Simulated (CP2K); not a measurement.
# CsCl (SMILES [Cl][Cs]): PBE/DZVP-MOLOPT-SR-GTH (core potential)

What is the vertical singlet–triplet gap of CsCl at PBE/DZVP-MOLOPT-SR-GTH (core potential)? 

Program for the calculation: CP2K 2026.2.

**What is known from experiment.**

The equilibrium Cs–Cl distance is 2.9063 Å by microwave spectroscopy, a compiled value [2]; another compilation gives 2.91 Å [1], which is the same length to fewer decimals. Two compiled bond energies refer to the diatomic molecule: 435 kJ/mol [4], an older figure that later values slightly exceed, and 105 kcal/mol [5], which is about 4 kJ/mol higher. Separation into the ions Cs⁺ and Cl⁻ takes 4.870 eV, a compiled experimental De [3]. This is a different quantity from the energy needed to form neutral atoms, and it is larger by about 0.3 eV, because ionizing caesium costs more than chlorine returns on taking up the electron. The equilibrium distance and De both refer to the potential minimum and can be set directly beside a static calculation, whereas a dissociation energy counted from the vibrational ground state is smaller by the zero-point energy, roughly 0.01 eV.

The compiled electric dipole moments are 10.36 D [1], 10.42 D [7] and 10.5 D [6]. The last is an old value, slightly above the modern one of about 10.4 D. For the quadrupole coupling of the ³⁵Cl nucleus, a magnitude of 3 MHz is compiled [8]; this is a rough, old figure, and later measurements give a smaller coupling, so it indicates only that the coupling is weak and is no test of a calculated field gradient.

Sources

[1] a printed reference work, on dipole moments and bond data of small molecules
[2] a printed reference work, on bond lengths and angles of gas-phase inorganic molecules
[3] a printed reference work, on ionic bond model for alkali halide molecules
[4] a printed reference work, on melting points, boiling points and bond dissociation energies
[5] a printed reference work, on polar covalence and bond energies of gaseous halides
[6] a printed reference work, on ionic character and dipole moments of diatomics
[7] a printed reference work, on bond lengths and dipole moments of small molecules
[8] a printed reference work, on nuclear quadrupole coupling in diatomic halides

This is context; the session makes no direct comparison.

## Step 1: The structure to begin with

The species is CsCl (2 atoms), meant as a singlet with charge 0. SMILES: `[Cl][Cs]`. Geometry: the measured bond length.

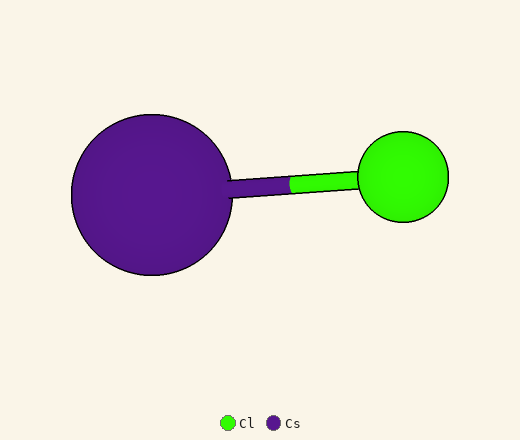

The structure, seen from a chosen angle (chlorine green, caesium purple).

## Step 2: A single-point energy at PBE/DZVP-MOLOPT-SR-GTH (core potential)

Contents of molecule.xyz:

```xyz
2

Cl     0.000000     0.000000     0.000000
Cs     0.000000     0.000000     2.906272
```

Contents of molecule.inp:

```
&GLOBAL
    PROJECT molecule
    RUN_TYPE ENERGY
    PRINT_LEVEL MEDIUM
&END
&FORCE_EVAL
    METHOD QUICKSTEP
    &DFT
        BASIS_SET_FILE_NAME BASIS_MOLOPT
        POTENTIAL_FILE_NAME GTH_POTENTIALS
        &QS
            METHOD GPW
            EPS_DEFAULT 1.0E-10
        &END
        &MGRID
            CUTOFF 400
            REL_CUTOFF 50
            NGRIDS 4
        &END
        &POISSON
            PERIODIC NONE
            POISSON_SOLVER MULTIPOLE
        &END
        &SCF
            SCF_GUESS ATOMIC
            EPS_SCF 1.0E-06
            MAX_SCF 30
            &OT
                MINIMIZER DIIS
                PRECONDITIONER FULL_ALL
            &END
            &OUTER_SCF
                EPS_SCF 1.0E-06
                MAX_SCF 5
            &END
        &END
        &XC
            &XC_FUNCTIONAL PBE
            &END
        &END
        &PRINT
            &MOMENTS
                PERIODIC F
                REFERENCE COM
                MAX_MOMENT 1
            &END
            &MO_CUBES
                NLUMO 3
                NHOMO -1
                WRITE_CUBE F
            &END
            &HIRSHFELD OFF
            &END
        &END
    &END
    &SUBSYS
        &CELL
            ABC 9.4 9.4 12.3
            PERIODIC NONE
        &END
        &TOPOLOGY
            COORD_FILE_NAME molecule.xyz
            COORD_FILE_FORMAT XYZ
            &CENTER_COORDINATES
            &END
        &END
        &KIND Cl
            BASIS_SET DZVP-MOLOPT-SR-GTH-q7
            POTENTIAL GTH-PBE-q7
        &END
        &KIND Cs
            BASIS_SET DZVP-MOLOPT-SR-GTH-q9
            POTENTIAL GTH-PBE-q9
        &END
    &END
&END
```

Started as:

```
OMP_NUM_THREADS=1 cp2k.psmp molecule.inp > molecule.out
```

The log of the run:

```text
CP2K| version string:                                       CP2K version 2026.2
[...]
 GLOBAL| Method name                                                        CP2K
[...]
 GLOBAL| Run type                                                         ENERGY
[...]
 DFT| Spin restricted Kohn-Sham (RKS) calculation                            RKS
 DFT| Multiplicity                                                             1
[...]
 DFT| Charge                                                                   0
[...]
 FUNCTIONAL| PBE:
 QS| Method:                                                                 GPW
[...]
 QS| Density cutoff [a.u.]:                                                200.0
[...]
 QS| Relative density cutoff [a.u.]:                                        25.0
[...]
                             - Atoms:                                          2
[...]
                             - Spherical basis functions:                     27
[...]
 Number of electrons:                                                         16
[...]
     1 OT DIIS     0.15E+00    1.6     0.21119169       -34.5360365865 -3.45E+01
[...]
    21 OT DIIS     0.15E+00    1.7     0.00000081       -35.1740738593 -3.34E-11
  *** SCF run converged in    21 steps ***
[...]
  Overlap energy of the core charge distribution:               0.00000000000001
  Self energy of the core charge distribution:                -76.02798656344766
  Core Hamiltonian energy:                                     16.08839193524295
  Hartree energy:                                              30.93879563242781
  Exchange-correlation energy:                                 -6.17327486349111
  Total energy:                                               -35.17407385926801
[...]
                     Mulliken Population Analysis
 #  Atom  Element  Kind  Atomic population                           Net charge
       1     Cl       1          7.750493                             -0.750493
       2     Cs       2          8.249507                              0.750493
 # Total charge                             16.000000                  0.000000
[...]
  Dipole moment [Debye]
    X= -0.5592165E-05 Y=  0.5080368E-06 Z=  0.1002765E+02  Total=     10.0276514
[...]
 HOMO - LUMO gap [eV] :    2.666799
 ENERGY| Total FORCE_EVAL ( QS ) energy [hartree]            -35.174073859268013
[...]
```

Run time: 37 s. Hardware: 1 thread of Arm Neoverse V1, shared host; peak memory 0.88 GiB.

## Step 3: The triplet

Contents of gas.inp:

```
&FORCE_EVAL
    METHOD Quickstep
    &DFT
        BASIS_SET_FILE_NAME BASIS_MOLOPT
        POTENTIAL_FILE_NAME GTH_POTENTIALS
        CHARGE 0
        MULTIPLICITY 3
        UKS T
        &QS
            METHOD GPW
            EPS_DEFAULT 1.0E-10
        &END QS
        &MGRID
            CUTOFF 400
            REL_CUTOFF 50
            NGRIDS 4
        &END MGRID
        &POISSON
            PERIODIC NONE
            POISSON_SOLVER MULTIPOLE
        &END POISSON
        &SCF
            SCF_GUESS ATOMIC
            EPS_SCF 1.0E-06
            MAX_SCF 30
            &OT ON
                MINIMIZER DIIS
                PRECONDITIONER FULL_ALL
            &END OT
            &OUTER_SCF
                EPS_SCF 1.0E-06
                MAX_SCF 5
            &END OUTER_SCF
        &END SCF
        &XC
            &XC_FUNCTIONAL PBE
            &END XC_FUNCTIONAL
        &END XC
        &PRINT
            &MOMENTS
                PERIODIC F
                REFERENCE COM
                MAX_MOMENT 1
            &END MOMENTS
            &MO_CUBES
                NLUMO 3
                NHOMO -1
                WRITE_CUBE F
            &END MO_CUBES
            &HIRSHFELD OFF
            &END HIRSHFELD
        &END PRINT
    &END DFT
    &SUBSYS
        &CELL
            ABC [angstrom] 9.4 9.4 12.3
            PERIODIC NONE
        &END CELL
        &COORD
            Cl     0.000000     0.000000     0.000000
            Cs     0.000000     0.000000     2.906272
        &END COORD
        &TOPOLOGY
            &CENTER_COORDINATES
            &END CENTER_COORDINATES
        &END TOPOLOGY
        &KIND Cl
            BASIS_SET DZVP-MOLOPT-SR-GTH-q7
            POTENTIAL GTH-PBE-q7
        &END KIND
        &KIND Cs
            BASIS_SET DZVP-MOLOPT-SR-GTH-q9
            POTENTIAL GTH-PBE-q9
        &END KIND
    &END SUBSYS
&END FORCE_EVAL

&GLOBAL
    PROJECT_NAME gas
    RUN_TYPE ENERGY
    PRINT_LEVEL MEDIUM
&END GLOBAL
```

Started as:

```
OMP_NUM_THREADS=1 cp2k.psmp -i gas.inp > gas.out 2>&1
```

The log of the run:

```text
CP2K| version string:                                       CP2K version 2026.2
[...]
 GLOBAL| Method name                                                        CP2K
[...]
 GLOBAL| Run type                                                         ENERGY
[...]
 DFT| Spin unrestricted (spin-polarized) Kohn-Sham calculation               UKS
 DFT| Multiplicity                                                             3
[...]
 DFT| Charge                                                                   0
[...]
 FUNCTIONAL| PBE:
 QS| Method:                                                                 GPW
[...]
 QS| Density cutoff [a.u.]:                                                200.0
[...]
 QS| Relative density cutoff [a.u.]:                                        25.0
[...]
                             - Atoms:                                          2
[...]
                             - Spherical basis functions:                     27
[...]
 Number of electrons:                                                          9
[...]
     1 OT DIIS     0.15E+00    2.5     0.13877751       -34.2247900969 -3.42E+01
[...]
    26 OT DIIS     0.15E+00    2.6     0.00000049       -35.0083721749 -3.64E-09
  *** SCF run converged in    26 steps ***
[...]
  Overlap energy of the core charge distribution:               0.00000000000001
  Self energy of the core charge distribution:                -76.02798656344766
  Core Hamiltonian energy:                                     15.87591566837101
  Hartree energy:                                              31.12986340063738
  Exchange-correlation energy:                                 -5.98616468045596
  Total energy:                                               -35.00837217489522
[...]
                     Mulliken Population Analysis
 #  Atom  Element  Kind  Atomic population (alpha,beta) Net charge  Spin moment
       1     Cl       1         3.961835     3.044254    -0.006089     0.917581
       2     Cs       2         5.038165     3.955746     0.006089     1.082419
 # Total charge and spin        9.000000     7.000000     0.000000     2.000000
[...]
  Dipole moment [Debye]
    X=  0.1030990E-03 Y= -0.3558474E-03 Z= -0.1870192E+01  Total=      1.8701925
[...]
 HOMO - LUMO gap [eV] :    0.386693
 ENERGY| Total FORCE_EVAL ( QS ) energy [hartree]            -35.008372174895221
[...]
```

Run time: 3.9 min. Hardware: 1 thread of Arm Neoverse V1, shared host; peak memory 1.1 GiB.

## Step 4: Outcome

At PBE/DZVP-MOLOPT-SR-GTH (core potential):

```
                                        quantity         value
                           singlet: total energy  -35.17407 Eh
                          singlet: dipole moment       10.03 D
                            singlet: HOMO energy      -4.15 eV
                            singlet: LUMO energy      -1.49 eV
                          singlet: HOMO–LUMO gap       2.67 eV
                           triplet: total energy  -35.00837 Eh
                          triplet: dipole moment        1.87 D
     triplet: HOMO energy (highest over α and β)      -1.90 eV
                                   triplet: ⟨S²⟩         2.003
vertical energy of the triplet above the singlet      4.509 eV
```

In words: At this shape the triplet lies 4.51 eV (435 kJ/mol) above the singlet.
